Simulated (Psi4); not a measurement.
# TPSS/cc-pVDZ (Cholesky decomposition, cholesky tolerance 1e-05, sweep point 7) run of GeF2 (SMILES [F][Ge][F])

What is the vertical electron affinity of GeF2 at TPSS/cc-pVDZ (Cholesky decomposition, cholesky tolerance 1e-05, sweep point 7)? 

Program for the calculation: Psi4 1.11.

2 further runs of the same task are left out: 2 for a known fault of the program.

**What is known from experiment.**

Gas-phase and matrix data for the germanium difluoride molecule, GeF₂

All values here are compiled in reference works and describe the single GeF₂ molecule, not the solid difluoride. The structure is the best established part. Microwave spectroscopy of the gas gives an equilibrium Ge–F bond length of 1.7321 Å [3] and an equilibrium F–Ge–F angle of 97.17° [3] or 97.15° [4]. Being equilibrium parameters, they can be set directly beside a computed energy minimum. The electric dipole moment of the gas-phase molecule is 2.61 D [2].

The electronic origin T₀₀ of the lowest-lying ³B₁ state, measured from the ¹A₁ ground state by electronic spectroscopy of the gas, is 30582.7 cm⁻¹ [5]. It connects the vibrational ground levels of the two states and is neither a vertical excitation energy nor a difference between potential minima.

For the molecule held in a matrix, two sets of stretching wavenumbers are compiled. One places the symmetric stretch ν₁ at 692 cm⁻¹ and the antisymmetric stretch ν₃ at 663 cm⁻¹ [6]; the other has 685 and 655 cm⁻¹ [7]. The sets differ by 7 to 8 cm⁻¹, but in both the symmetric stretch is the higher of the two. The bend ν₂ is given as 263 cm⁻¹ [7], a value that may come from gas-phase work rather than from a matrix. Anharmonicity lowers the observed stretching fundamentals by roughly 1% relative to computed harmonic wavenumbers.

The enthalpy of formation of the gas from the elements at 298 K is −574 ± 20 kJ/mol [1]. An uncertainty of that size, about 0.2 eV per molecule, allows only a coarse check on computed energies.

Sources

[1] a printed reference work, on enthalpies of formation of free radicals
[2] a printed reference work, on electric dipole moments of small molecules
[3] a printed reference work, on gas-phase molecular structures, bond lengths and angles
[4] a printed reference work, on gas-phase structures of small inorganic molecules
[5] a printed reference work, on spectroscopy of triatomic heavy carbene analogs
[6] a printed reference work, on vibrational frequencies of triatomic metal halide molecules
[7] a printed reference work, on vibrational frequencies of triatomic metal halides

The runs below aren't set against these values.

## 1. The molecule

The species is GeF2 (3 atoms), meant as a singlet with charge 0. SMILES: `[F][Ge][F]`. The shape is that of a PBE0-D4/def2-TZVP optimisation.

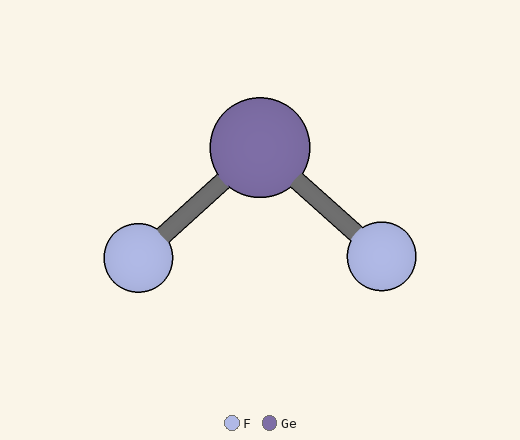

Viewed from a chosen angle; fluorine light blue, germanium purple.

## 2. The energy at TPSS/cc-pVDZ (Cholesky decomposition, cholesky tolerance 1e-05, sweep point 7)

Contents of input.inp:

```
memory 1.6 GB

molecule m {
  0 1
  F     -0.675900    -1.101800    -0.497500
  Ge     0.637500    -0.295200     0.320200
  F      0.027600     1.332100     0.164100
  symmetry c1
}

set basis cc-pVDZ
set puream true
set scf_type cd
set dft_radial_points 99
set dft_spherical_points 590
set cholesky_tolerance 1e-05

energy('tpss')
```

The run is started by

```console
psi4 -n 1 input.inp input.out
```

input.out:

```text
[...]
  Running in c1 symmetry.
[...]
  Nuclear repulsion =  191.062717603408373
[...]
  Multiplicity = 1
[...]
  Nalpha       = 25
  Nbeta        = 25
[...]
    Number of basis functions: 55
[...]
   @RKS iter   1: -2276.30753488651862   -3.26471e+00   1.74620e-02 DIIS/ADIIS
[...]
   @RKS iter   7: -2276.72282280137779   -1.34003e-07   8.11034e-07 DIIS
[...]
    Orbital Energies [Eh]
    ---------------------
    Doubly Occupied:
       1A   -397.799760     2A    -49.374927     3A    -43.915110
       4A    -43.913166     5A    -43.912387     6A    -24.405686
       7A    -24.405650     8A     -6.096591     9A     -4.287394
      10A     -4.282885    11A     -4.279020    12A     -1.171549
      13A     -1.165733    14A     -1.155777    15A     -1.152708
      16A     -1.149140    17A     -1.077724    18A     -1.048282
      19A     -0.493805    20A     -0.393114    21A     -0.366472
      22A     -0.363979    23A     -0.339045    24A     -0.325296
      25A     -0.273864
[...]
  @RKS Final Energy: -2276.72282280137779
   => Energetics <=
    Nuclear Repulsion Energy =            191.0627176034083732
    One-Electron Energy =               -3553.4485811750296307
    Two-Electron Energy =                1185.6241190903631377
    DFT Exchange-Correlation Energy =     -99.9610783201190998
    Empirical Dispersion Energy =           0.0000000000000000
    VV10 Nonlocal Energy =                  0.0000000000000000
    Total Energy =                      -2276.7228228013777880
[...]
 Multipole Moments:
 ------------------------------------------------------------------------------------
     Multipole            Electronic (a.u.)      Nuclear  (a.u.)        Total (a.u.)
 ------------------------------------------------------------------------------------
 L = 1.  Multiply by 2.5417464519 to convert [e a0] to [Debye]
 Dipole X            :          2.8482391           -2.0857990            0.7624401
 Dipole Y            :         -1.0902193            0.7983941           -0.2918252
 Dipole Z            :          0.0000000            0.0000000            0.0000000
 Magnitude           :                                                    0.8163803
[...]
```

It took 17 s on 1 thread of Intel Xeon Platinum 8488C (Sapphire Rapids), shared host; peak memory 1 GiB.

## 3. The doublet anion, same level

Contents of calc.inp:

```
memory 1600 mb

molecule {
  -1 2
  F     -0.675900    -1.101800    -0.497500
  Ge     0.637500    -0.295200     0.320200
  F      0.027600     1.332100     0.164100
  symmetry c1
}

set {
  reference            uks
  puream               true
  scf_type             cd
  dft_radial_points    99
  dft_spherical_points 590
  cholesky_tolerance   1e-05
  maxiter              150
}

E, wfn = energy("tpss/cc-pVDZ", return_wfn=True)
```

The run is started by

```console
psi4 -n 1 calc.inp calc.out
```

calc.out:

```text
[...]
  Running in c1 symmetry.
[...]
  Nuclear repulsion =  191.062717603408373
[...]
  Multiplicity = 2
[...]
  Nalpha       = 26
  Nbeta        = 25
[...]
    Number of basis functions: 55
[...]
   @UKS iter   1: -2276.10835338194602   -3.06553e+00   1.89447e-02 DIIS/ADIIS
[...]
   @UKS iter   8: -2276.71877984486173   -2.04514e-08   6.60526e-07 DIIS
[...]
   @S^2 Observed:                7.531557913E-01
[...]
    Orbital Energies [Eh]
    ---------------------
    Alpha Occupied:
       1A   -397.495379     2A    -49.071396     3A    -43.610321
       4A    -43.610300     5A    -43.609610     6A    -24.141126
       7A    -24.141116     8A     -5.793213     9A     -3.982308
      10A     -3.978674    11A     -3.978186    12A     -0.881919
      13A     -0.868086    14A     -0.850759    15A     -0.850330
      16A     -0.847839    17A     -0.810930    18A     -0.783010
      19A     -0.232150    20A     -0.137940    21A     -0.115341
      22A     -0.111904    23A     -0.087177    24A     -0.074860
      25A     -0.016432    26A      0.122229
    Alpha Virtual:
[...]
  @UKS Final Energy: -2276.71877984486173
   => Energetics <=
    Nuclear Repulsion Energy =            191.0627176034083732
    One-Electron Energy =               -3567.5861541674285036
    Two-Electron Energy =                1200.0689228637274937
    DFT Exchange-Correlation Energy =    -100.2642661445692625
    Empirical Dispersion Energy =           0.0000000000000000
    VV10 Nonlocal Energy =                  0.0000000000000000
    Total Energy =                      -2276.7187798448617286
[...]
 Multipole Moments:
 ------------------------------------------------------------------------------------
     Multipole            Electronic (a.u.)      Nuclear  (a.u.)        Total (a.u.)
 ------------------------------------------------------------------------------------
 L = 1.  Multiply by 2.5417464519 to convert [e a0] to [Debye]
 Dipole X            :          2.2102833           -2.0857990            0.1244843
 Dipole Y            :         -0.8461393            0.7983941           -0.0477452
 Dipole Z            :          0.0000000            0.0000000            0.0000000
 Magnitude           :                                                    0.1333264
[...]
```

Run time: 20 s. Hardware: 1 thread of Intel Xeon Platinum 8488C (Sapphire Rapids), shared host; peak memory 1 GiB.

## 4. Results

At TPSS/cc-pVDZ (Cholesky decomposition, cholesky tolerance 1e-05, sweep point 7):

| quantity | value |
| --- | --- |
| singlet GeF2: total energy | -2276.72282 Eh |
| singlet GeF2: dipole moment | 2.08 D |
| singlet GeF2: HOMO energy | -7.45 eV |
| singlet GeF2: LUMO energy | -3.09 eV |
| singlet GeF2: HOMO–LUMO gap | 4.36 eV |
| doublet anion: total energy | -2276.71878 Eh |
| doublet anion: HOMO energy (highest over α and β) | 3.33 eV |
| doublet anion: LUMO energy (lowest over α and β) | 4.65 eV |
| doublet anion: ⟨S²⟩ | 0.753 |
| vertical electron affinity (to the doublet anion) | -0.110 eV |

**Reading.** The anion lies 0.11 eV (2.5 kcal/mol) above the neutral: the electron isn't bound at this level, and such a value depends on the basis. Without diffuse functions anions come out too high. The HOMO (doublet anion) lies at positive energy, 3.33 eV, as semi-local functionals often give for anions; only total energies tell whether the electron is bound.
